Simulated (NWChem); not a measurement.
# Two attempts at GeF2 (SMILES [F][Ge][F])

Wanted: energy and gradient of GeF2, M08-SO/Sadlej pVTZ.

Program for the calculation: NWChem 7.3.0.

**Experimental background.**

Gas-phase and matrix data for the germanium difluoride molecule, GeF₂

All values here are compiled in reference works and describe the single GeF₂ molecule, not the solid difluoride. The structure is the best established part. Microwave spectroscopy of the gas gives an equilibrium Ge–F bond length of 1.7321 Å [3] and an equilibrium F–Ge–F angle of 97.17° [3] or 97.15° [4]. Being equilibrium parameters, they can be set directly beside a computed energy minimum. The electric dipole moment of the gas-phase molecule is 2.61 D [2].

The electronic origin T₀₀ of the lowest-lying ³B₁ state, measured from the ¹A₁ ground state by electronic spectroscopy of the gas, is 30582.7 cm⁻¹ [5]. It connects the vibrational ground levels of the two states and is neither a vertical excitation energy nor a difference between potential minima.

For the molecule held in a matrix, two sets of stretching wavenumbers are compiled. One places the symmetric stretch ν₁ at 692 cm⁻¹ and the antisymmetric stretch ν₃ at 663 cm⁻¹ [6]; the other has 685 and 655 cm⁻¹ [7]. The sets differ by 7 to 8 cm⁻¹, but in both the symmetric stretch is the higher of the two. The bend ν₂ is given as 263 cm⁻¹ [7], a value that may come from gas-phase work rather than from a matrix. Anharmonicity lowers the observed stretching fundamentals by roughly 1% relative to computed harmonic wavenumbers.

The enthalpy of formation of the gas from the elements at 298 K is −574 ± 20 kJ/mol [1]. An uncertainty of that size, about 0.2 eV per molecule, allows only a coarse check on computed energies.

Sources

[1] a printed reference work, on enthalpies of formation of free radicals
[2] a printed reference work, on electric dipole moments of small molecules
[3] a printed reference work, on gas-phase molecular structures, bond lengths and angles
[4] a printed reference work, on gas-phase structures of small inorganic molecules
[5] a printed reference work, on spectroscopy of triatomic heavy carbene analogs
[6] a printed reference work, on vibrational frequencies of triatomic metal halide molecules
[7] a printed reference work, on vibrational frequencies of triatomic metal halides

This is context; the session makes no direct comparison.

**1. The structure to begin with**

GeF2 has 3 atoms, charge 0, and is taken as a singlet. SMILES: `[F][Ge][F]`. The coordinates come from a PBE0-D4/def2-TZVP relaxation.

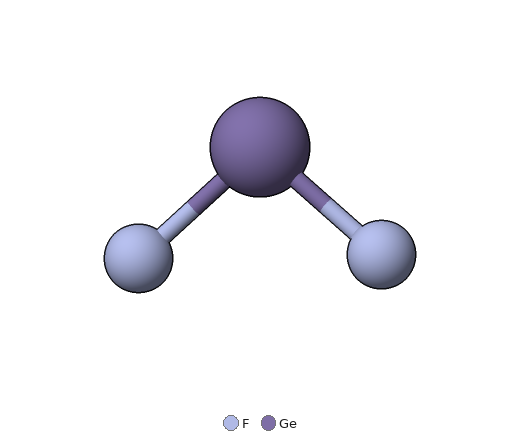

The structure, seen from a chosen angle (fluorine light blue, germanium purple).

**2. Try one**

run.nw

```
start run
memory total 2200 mb

geometry units angstrom noautosym nocenter noautoz
   F     -0.675900    -1.101800    -0.497500
   Ge     0.637500    -0.295200     0.320200
   F      0.027600     1.332100     0.164100
end

basis "ao basis" spherical bse
   F library "Sadlej pVTZ"
   Ge library "Sadlej pVTZ"
end

dft
   xc m08-so
   mult 1
   grid lebedev 10 1
   convergence energy 1e-07
   iterations 50
   mulliken
   noprint "final vectors analysis"
end

task dft gradient
```

Run with:

```console
$ nwchem run.nw > run.out
```

The log of the run:

```text
[...]
          Wavefunction type:  closed shell.
          No. of atoms     :     3
          No. of electrons :    50
[...]
          Charge           :     0
          Spin multiplicity:     1
[...]
          AO basis - number of functions:   112
[...]
              XC Information
              --------------
                       M08-SO Method XC Functional
                     Hartree-Fock (Exact) Exchange  0.568
                        M08-SO gradient correction  1.000
                      M08-SO Correlation Potential  1.000
[...]
 WARNING : Found     1 linear dependencies
 S eigenvalue threshold:     1.00000E-05
[...]
 d= 0,ls=0.0,diis     1  -2271.2420307493 -2.46D+03  2.31D-02  4.71D+01    10.5
[...]
 d= 0,ls=0.0,diis    10  -2271.4356261858 -1.19D-08  3.38D-06  4.21D-05    54.0
         Total DFT energy =    -2271.435626185830
      One electron energy =    -3555.514666223499
           Coulomb energy =     1187.758674057281
    Exchange-Corr. energy =      -94.742365462196
 Nuclear repulsion energy =      191.062731442584
[...]
      Total Density - Mulliken Population Analysis
     ---------------------------------------------
    Atom       Charge   Shell Charges
 -----------   ------   -------------------------------------------------------
    1 F    9     9.32   0.76  1.22  0.86  1.09 -0.07  3.98  1.46  0.03  0.01 -0.01
    2 Ge  32    31.36   2.04  1.39  0.41  0.12  1.25  0.75  1.22  1.19 -0.06  6.12  3.89  0.92  1.05  0.76  0.16 -0.00  4.40  5.54  0.21 -0.01 -0.00  0.01
    3 F    9     9.32   0.76  1.22  0.86  1.09 -0.07  3.98  1.46  0.03  0.01 -0.01
[...]
  wavefunction    = closed shell
                         DFT ENERGY GRADIENTS
    atom               coordinates                        gradient
                 x          y          z           x          y          z
   1 F      -1.277266  -2.082100  -0.940139    0.008494   0.002169   0.004948
   2 Ge      1.204700  -0.557847   0.605090   -0.013998   0.005954  -0.007089
   3 F       0.052156   2.517304   0.310104    0.005504  -0.008124   0.002142
[...]
```

Run time: 75 s. Hardware: 1 thread of Intel Xeon 6975P-C (Granite Rapids), shared host; peak memory 0.12 GiB.

**3. What went wrong**

The program ended normally, but the settings are unsound, so its numbers aren't properties of the molecule.

The fault: the grid is far too coarse. To mend it: integration grid fine in place of lebedev 10 1.

**4. The mended input**

run.nw

```
start run
memory stack 880 mb heap 220 mb global 1100 mb
charge 0

geometry units angstrom noautosym nocenter noautoz
   F       -0.675900      -1.101800      -0.497500
   Ge       0.637500      -0.295200       0.320200
   F        0.027600       1.332100       0.164100
end

basis spherical bse
   * library "Sadlej pVTZ"
end

dft
   xc m08-so
   mult 1
   grid fine
   convergence energy 1e-07
   iterations 150
   mulliken
end

task dft gradient
```

Run with:

```console
$ nwchem run.nw > run.out
```

The log of the run:

```text
[...]
          Wavefunction type:  closed shell.
          No. of atoms     :     3
          No. of electrons :    50
[...]
          Charge           :     0
          Spin multiplicity:     1
[...]
          AO basis - number of functions:   112
[...]
              XC Information
              --------------
                       M08-SO Method XC Functional
                     Hartree-Fock (Exact) Exchange  0.568
                        M08-SO gradient correction  1.000
                      M08-SO Correlation Potential  1.000
[...]
 WARNING : Found     1 linear dependencies
 S eigenvalue threshold:     1.00000E-05
[...]
 d= 0,ls=0.0,diis     1  -2276.5661267389 -2.47D+03  3.05D-02  7.80D+00    14.6
[...]
 d= 0,ls=0.0,diis     8  -2276.6878521830 -6.26D-08  4.22D-06  5.01D-06    64.4
         Total DFT energy =    -2276.687852183034
      One electron energy =    -3554.556755838704
           Coulomb energy =     1186.745731044325
    Exchange-Corr. energy =      -99.939558831239
 Nuclear repulsion energy =      191.062731442584
[...]
      Total Density - Mulliken Population Analysis
     ---------------------------------------------
    Atom       Charge   Shell Charges
 -----------   ------   -------------------------------------------------------
    1 F    9     9.44   0.76  1.21  0.92  1.01  0.02  3.99  1.43  0.09  0.01 -0.00
    2 Ge  32    31.12   2.01  1.72  0.32 -0.09  1.27  0.74  1.25  0.92 -0.02  6.06  6.70 -1.99  1.24  0.72  0.14 -0.00  4.30  5.63  0.22 -0.02 -0.00  0.01
    3 F    9     9.44   0.76  1.21  0.92  1.01  0.02  3.99  1.43  0.09  0.01 -0.00
[...]
  wavefunction    = closed shell
                         DFT ENERGY GRADIENTS
    atom               coordinates                        gradient
                 x          y          z           x          y          z
   1 F      -1.277266  -2.082100  -0.940139    0.004623   0.001462   0.002724
   2 Ge      1.204700  -0.557847   0.605090   -0.007468   0.003164  -0.003784
   3 F       0.052156   2.517304   0.310104    0.002845  -0.004626   0.001060
[...]
```

Wall time 95 s (1 thread of Intel Xeon 6975P-C (Granite Rapids), shared host); peak memory 0.13 GiB.

**5. Outcome**

Level: M08-SO/Sadlej pVTZ.

| quantity | value |
| --- | --- |
| total energy | -2276.68785 Eh |
| dipole moment | 2.79 D |
| HOMO energy | -10.58 eV |
| LUMO energy | -2.17 eV |
| HOMO–LUMO gap | 8.41 eV |
| largest force on an atom | 0.460 eV/Å |

**Reading.** The first attempt's energy was +142.920 eV off this one. Mulliken charges run from -0.44 on F1 to +0.88 on Ge2. The largest force is 0.46 eV/Å: the shape isn't a stationary point for this species at this level.
